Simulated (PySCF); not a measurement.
**PH (SMILES [PH]): U-revPBE/cc-pVTZ**

Aim: the energy change on altering one bond length of PH at U-revPBE/cc-pVTZ, from 2 runs. Input form: a Python script.

Program for the calculation: PySCF 2.14.0.

4 further runs of the same task are left out: 4 set aside as unsound or not needed.

**Experimental background.**

The values here are for the free PH radical in the gas phase and its deuterated form PD, all taken from reference works. For the X ³Σ⁻ ground state, an equilibrium P–H bond length of 1.422 Å is tabulated [2]. Rotational analysis of the emission bands of ³¹P²H gives r₀ = 1.429 Å in the same state and 1.461 Å in the excited A ³Π state [3], so the bond lengthens by 0.032 Å on excitation. The r₀ values are effective lengths for the lowest vibrational level and include zero-point motion, which makes them longer than the equilibrium length by roughly 0.01 Å.

The rotational constants B₀, from the electronic emission spectrum, are 8.412 cm⁻¹ (X ³Σ⁻) and 8.025 cm⁻¹ (A ³Π) for ³¹P¹H, and 4.363 and 4.175 cm⁻¹ for the same two states of ³¹P²H [3]. Deuteration nearly halves B₀ because it almost doubles the reduced mass, while the drop from X to A in both isotopologues reflects the longer bond of the excited state. These constants also refer to the lowest vibrational level, and so lie slightly below the equilibrium constants.

The harmonic frequency ωₑ of the ground state is tabulated as 2380 cm⁻¹ [2], but this is an old value, and later measurements give about 2365 cm⁻¹. The electron affinity of the neutral radical is 1.03 eV [1].

Sources

[1] a printed reference work, on molecular dipole moments, polarizabilities and electron affinities
[2] a printed reference work, on ab initio calculations of small molecule properties
[3] a printed reference work, on spectroscopic constants of diatomic molecules

The runs below aren't set against these values.

## 1. The structure to begin with

PH: 2 atoms, total charge 0, spin state triplet. As SMILES, `[PH]`. The coordinates come from a PBE0-D4/def2-TZVP relaxation.

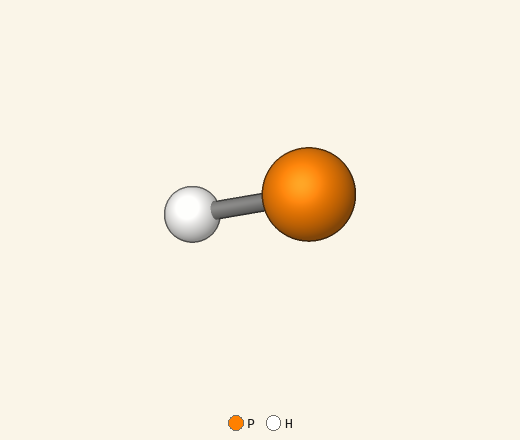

Viewed from a chosen angle; phosphorus orange, hydrogen white.

## 2. A single-point energy at U-revPBE/cc-pVTZ

Input file start.xyz:

```xyz
2
HP
P      0.000000     0.000000    -0.014610
H      0.000000     0.000000     1.413680
```

Input file calc.py:

```python
# HP
from pyscf import gto, dft

system = gto.M(
    atom='start.xyz',
    spin=2,
    basis='cc-pvtz',
    max_memory=1860,
    verbose=3,
    charge=0,
)

ks = dft.UKS(system)
ks.xc = 'revpbe'
ks.conv_tol = 1e-10
ks.grids.level = 5
ks.kernel()
if not ks.converged:
    ks = ks.newton().run(ks.mo_coeff, ks.mo_occ)

e_final = ks.e_tot
print('E(%s) = %.9f' % ('REVPBE', e_final))
```

On the command line:

```
OMP_NUM_THREADS=1 python calc.py
```

What it wrote:

```text
WARN: HOMO -0.200232358971143 >= LUMO -0.200232358971151

converged SCF energy = -341.826327174088  <S^2> = 2.0074479  2S+1 = 3.0049612
E(REVPBE) = -341.826327174
```

It took 2.8 s on 1 thread of Arm Neoverse V2, shared host; peak memory 0.26 GiB.

## 3. The distorted shape, same level

Input file job.py:

```python
from pyscf import gto, dft

system = gto.Mole()
system.atom = '''
P      0.000000     0.000000    -0.432407
H      0.000000     0.000000     2.671468
'''
system.basis = 'cc-pvtz'
system.max_memory = 1860
system.spin = 2
system.unit = 'bohr'
system.verbose = 3
system.build()

mf = dft.UKS(system, xc='revpbe')
mf.grids.level = 5
mf.conv_tol = 1e-10
mf.kernel()
if not mf.converged:
    mf = mf.newton().run(mf.mo_coeff, mf.mo_occ)

e_final = mf.e_tot
print('E = %.10f Eh' % e_final)
```

On the command line:

```
OMP_NUM_THREADS=1 python job.py
```

What it wrote:

```text
WARN: HOMO -0.196232295043268 >= LUMO -0.196232295043281

converged SCF energy = -341.816482663456  <S^2> = 2.0081094  2S+1 = 3.0054014
E = -341.8164826635 Eh
```

It took 2.9 s on 1 thread of Arm Neoverse V2, shared host; peak memory 0.26 GiB.

## 4. Outcome

At U-revPBE/cc-pVTZ:

| quantity | value |
| --- | --- |
| first shape: total energy | -341.82633 Eh |
| first shape: dipole moment | 0.47 D |
| first shape: HOMO energy (highest over α and β) | -6.11 eV |
| first shape: LUMO energy (lowest over α and β) | -3.79 eV |
| first shape: ⟨S²⟩ | 2.007 |
| distorted shape: total energy | -341.81648 Eh |
| distorted shape: dipole moment | 0.17 D |
| distorted shape: HOMO energy (highest over α and β) | -6.15 eV |
| distorted shape: LUMO energy (lowest over α and β) | -3.82 eV |
| distorted shape: ⟨S²⟩ | 2.008 |
| energy change with the P1–H2 bond stretched from 1.428 to 1.643 Å | 0.268 eV |

With the P1–H2 bond stretched from 1.428 to 1.643 Å the energy rises by 0.27 eV (6.2 kcal/mol). The first shape isn't relaxed at this level, so the change isn't measured from a minimum.
